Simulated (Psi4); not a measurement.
# Cu2 (SMILES [Cu][Cu]): wB97X/def2-SVPD

Aim: the vertical singlet–triplet gap of Cu2 at wB97X/def2-SVPD, from 2 runs. 

Program for the calculation: Psi4 1.11.

15 further runs of the same task are left out: 15 that didn't finish.

**What is known from experiment.**

The values below describe the free Cu₂ molecule and are all taken from reference works. The spectroscopic constants refer to its ¹Σg⁺ ground state.

Supersonic beam spectroscopy, applied to dimers in a jet, gives a first ionisation potential of 7.894 ± 0.015 eV [2]. A second compilation lists 7.90 eV [1], the same within that uncertainty. The jet work also gives a harmonic stretching frequency of 266.1 cm⁻¹ [2]. Compiled spectroscopic data put ωe at 266.4 cm⁻¹ [6], while another value from gas-phase spectroscopy is 264.55 cm⁻¹ [3]. These three frequencies span just under 2 cm⁻¹.

Optical spectroscopy of the gas-phase dimer gives an equilibrium bond length of 2.220 Å [2]. A compiled distance of 4.19 a.u. [7] agrees with this to within 0.01 Å. Another compilation has 2.21 Å [6], slightly below the usual 2.22 Å and possibly truncated, so 2.220 Å is the better reference.

High-temperature mass spectrometry gives a dissociation energy D₀ of 2.04 eV, corrected to 0 K with partition functions [3]. Compiled bond energies of 46 kcal/mol [4] and 45 ± 2 kcal/mol [5] correspond to about 2.0 eV, and the mass-spectrometric result lies right at the upper limit of the range quoted for the latter. A well depth Dₑ calculated with fixed nuclei should be compared with D₀ only after subtracting the zero-point energy of the stretch, about 0.02 eV.

Thermochemical tables give a standard enthalpy of formation of 484.2 kJ/mol for the gaseous dimer [8]. This is measured from solid copper, so it combines the cost of vaporising two atoms with the energy regained when they bind, and is not itself a bond energy.

Sources

[1] a printed reference work, on ionic radii, ionisation potentials and electron affinities
[2] a printed reference work, on bond lengths and energies of transition metal dimers
[3] a printed reference work, on spectroscopic constants of transition-metal dimer molecules
[4] a printed reference work, on lone pairs, electronegativity and diatomic bond energies
[5] a printed reference work, on relativistic effects in heavy metal hydrides and dimers
[6] a printed reference work, on molecular orbitals and spectroscopic parameters of dimers
[7] a printed reference work, on real-space finite-difference calculations of diatomic molecules
[8] a printed reference work, on standard thermodynamic properties of inorganic substances

This is context; the session makes no direct comparison.

## Step 1: The system as given

The species is Cu2 (2 atoms), meant as a singlet with charge 0. SMILES: `[Cu][Cu]`. Geometry: the measured bond length.

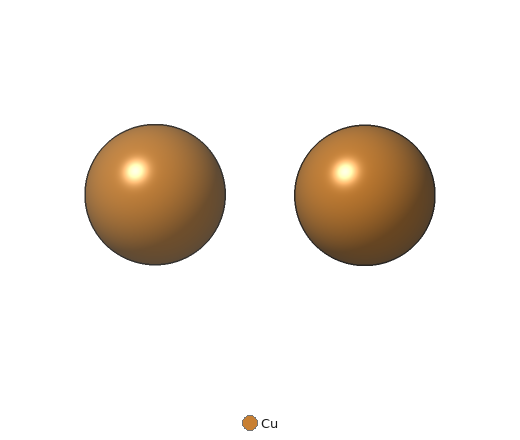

Viewed from a chosen angle; copper orange.

## Step 2: Energy and gradient at wB97X/def2-SVPD

cu2.in reads:

```
memory 1600 MB

molecule {
  0 1
  Cu     0.000000     0.000000     0.000000
  Cu     0.000000     0.000000     2.219700
  units angstrom
  symmetry c1
}

set {
  puream               true
  e_convergence        1e-09
  d_convergence        1e-08
  scf_type             pk
  dft_radial_points    99
  dft_spherical_points 590
}

e_tot, wfn = gradient("wb97x/def2-SVPD", return_wfn=True)
oeprop(wfn, "LOWDIN_CHARGES", "WIBERG_LOWDIN_INDICES", "QUADRUPOLE")
```

On the command line:

```sh
$ psi4 cu2.in cu2.out -n 1
```

cu2.out:

```text
[...]
  Running in c1 symmetry.
[...]
  Nuclear repulsion =  200.494676836270656
[...]
  Multiplicity = 1
[...]
  Nalpha       = 29
  Nbeta        = 29
[...]
    Number of basis functions: 68
[...]
   @RKS iter   1: -3276.60957505264378   -1.89928e+00   4.24828e-02 DIIS/ADIIS
[...]
   @RKS iter  14: -3280.61429669342942   -6.82121e-12   5.75549e-09 DIIS
[...]
    Orbital Energies [Eh]
    ---------------------
    Doubly Occupied:
       1A   -322.807463     2A   -322.807432     3A    -38.801161
       4A    -38.801135     5A    -34.022028     6A    -34.022025
       7A    -34.020014     8A    -34.020014     9A    -34.019994
      10A    -34.019994    11A     -4.333652    12A     -4.332961
      13A     -2.838505    14A     -2.832738    15A     -2.829180
      16A     -2.829180    17A     -2.828710    18A     -2.828710
      19A     -0.360424    20A     -0.347718    21A     -0.347718
      22A     -0.326775    23A     -0.326775    24A     -0.320124
      25A     -0.320124    26A     -0.310592    27A     -0.310592
      28A     -0.306517    29A     -0.267207
[...]
  @RKS Final Energy: -3280.61429669342942
   => Energetics <=
    Nuclear Repulsion Energy =            200.4946768362706564
    One-Electron Energy =               -4976.9481166788882547
    Two-Electron Energy =                1601.6597595944231216
    DFT Exchange-Correlation Energy =    -105.8206164452346059
    Empirical Dispersion Energy =           0.0000000000000000
    VV10 Nonlocal Energy =                  0.0000000000000000
    Total Energy =                      -3280.6142966934289689
[...]
  -Total Gradient:
     Atom            X                  Y                   Z
    ------   -----------------  -----------------  -----------------
       1        0.000000000000    -0.000000000000     0.000331059149
       2        0.000000000000     0.000000000000    -0.000331059146
[...]
 Multipole Moments:
 ------------------------------------------------------------------------------------
     Multipole            Electronic (a.u.)      Nuclear  (a.u.)        Total (a.u.)
 ------------------------------------------------------------------------------------
 L = 1.  Multiply by 2.5417464519 to convert [e a0] to [Debye]
 Dipole X            :          0.0000000            0.0000000            0.0000000
 Dipole Y            :          0.0000000            0.0000000            0.0000000
 Dipole Z            :         -0.0000000            0.0000000           -0.0000000
 Magnitude           :                                                    0.0000000
 L = 2.  Multiply by 1.3450342976 to convert [e a0^2] to [Debye ang]
 Quadrupole XX       :        -20.4948652            0.0000000          -20.4948652
 Quadrupole XY       :         -0.0000003            0.0000000           -0.0000003
[...]
```

It took 12 s on 1 thread of Intel Xeon Platinum 8488C (Sapphire Rapids), shared host; peak memory 0.43 GiB.

## Step 3: The triplet: a single-point energy at U-wB97X/def2-SVPD

job.inp reads:

```
memory 1600 MB

molecule mol {
  0 3
  Cu
  Cu 1 R2

  R2 = 2.2197
  symmetry c1
}

set {
  basis                def2-SVPD
  reference            uks
  puream               true
  e_convergence        1e-09
  d_convergence        1e-08
  scf_type             pk
  dft_radial_points    99
  dft_spherical_points 590
  maxiter              100
}

result, w = energy('wb97x', return_wfn=True)
oeprop(w, 'WIBERG_LOWDIN_INDICES', 'MAYER_INDICES', 'QUADRUPOLE', title='WB97X')
print_variables()
```

On the command line:

```sh
$ psi4 job.inp job.out -n 1
```

job.out:

```text
[...]
  Running in c1 symmetry.
[...]
  Nuclear repulsion =  200.494676836270656
[...]
  Multiplicity = 3
[...]
  Nalpha       = 30
  Nbeta        = 28
[...]
    Number of basis functions: 68
[...]
   @UKS iter   1: -3276.62536545407147   -1.91507e+00   4.21191e-02 DIIS/ADIIS
[...]
   @UKS iter  16: -3280.53156794802544    0.00000e+00   3.17271e-09 DIIS
[...]
   @S^2 Observed:                2.004992007E+00
[...]
    Orbital Energies [Eh]
    ---------------------
    Alpha Occupied:
       1A   -322.844750     2A   -322.844720     3A    -38.838733
       4A    -38.838706     5A    -34.060926     6A    -34.060920
       7A    -34.056617     8A    -34.056617     9A    -34.056595
      10A    -34.056595    11A     -4.372734    12A     -4.372005
      13A     -2.878751    14A     -2.873025    15A     -2.867300
      16A     -2.867300    17A     -2.866825    18A     -2.866825
      19A     -0.407807    20A     -0.387908    21A     -0.387908
      22A     -0.365472    23A     -0.365472    24A     -0.358547
      25A     -0.358547    26A     -0.346762    27A     -0.346528
      28A     -0.346528    29A     -0.323912    30A     -0.189927
    Alpha Virtual:
[...]
  @UKS Final Energy: -3280.53156794802544
   => Energetics <=
    Nuclear Repulsion Energy =            200.4946768362706564
    One-Electron Energy =               -4974.7635288143301295
    Two-Electron Energy =                1599.5246568762302104
    DFT Exchange-Correlation Energy =    -105.7873728461958507
    Empirical Dispersion Energy =           0.0000000000000000
    VV10 Nonlocal Energy =                  0.0000000000000000
    Total Energy =                      -3280.5315679480249855
[...]
 Multipole Moments:
 ------------------------------------------------------------------------------------
     Multipole            Electronic (a.u.)      Nuclear  (a.u.)        Total (a.u.)
 ------------------------------------------------------------------------------------
 L = 1.  Multiply by 2.5417464519 to convert [e a0] to [Debye]
 Dipole X            :          0.0000000            0.0000000            0.0000000
 Dipole Y            :         -0.0000000            0.0000000           -0.0000000
 Dipole Z            :         -0.0000002            0.0000000           -0.0000002
 Magnitude           :                                                    0.0000002
 L = 2.  Multiply by 1.3450342976 to convert [e a0^2] to [Debye ang]
 Quadrupole XX       :        -20.0068353            0.0000000          -20.0068353
 Quadrupole XY       :          0.0000000            0.0000000            0.0000000
[...]
```

Run time: 7.2 s. Hardware: 1 thread of Intel Xeon Platinum 8488C (Sapphire Rapids), shared host; peak memory 0.44 GiB.

## Step 4: What came out

Level: wB97X/def2-SVPD.

```
                                        quantity           value
                           singlet: total energy  -3280.61430 Eh
                          singlet: dipole moment          0.00 D
                            singlet: HOMO energy        -7.27 eV
                            singlet: LUMO energy        -0.22 eV
                          singlet: HOMO–LUMO gap         7.05 eV
               singlet: largest force on an atom      0.017 eV/Å
                           triplet: total energy  -3280.53157 Eh
                          triplet: dipole moment          0.00 D
     triplet: HOMO energy (highest over α and β)        -5.17 eV
      triplet: LUMO energy (lowest over α and β)        -1.68 eV
                                   triplet: ⟨S²⟩           2.005
vertical energy of the triplet above the singlet        2.251 eV
```

At this shape the triplet lies 2.25 eV (52 kcal/mol) above the singlet.
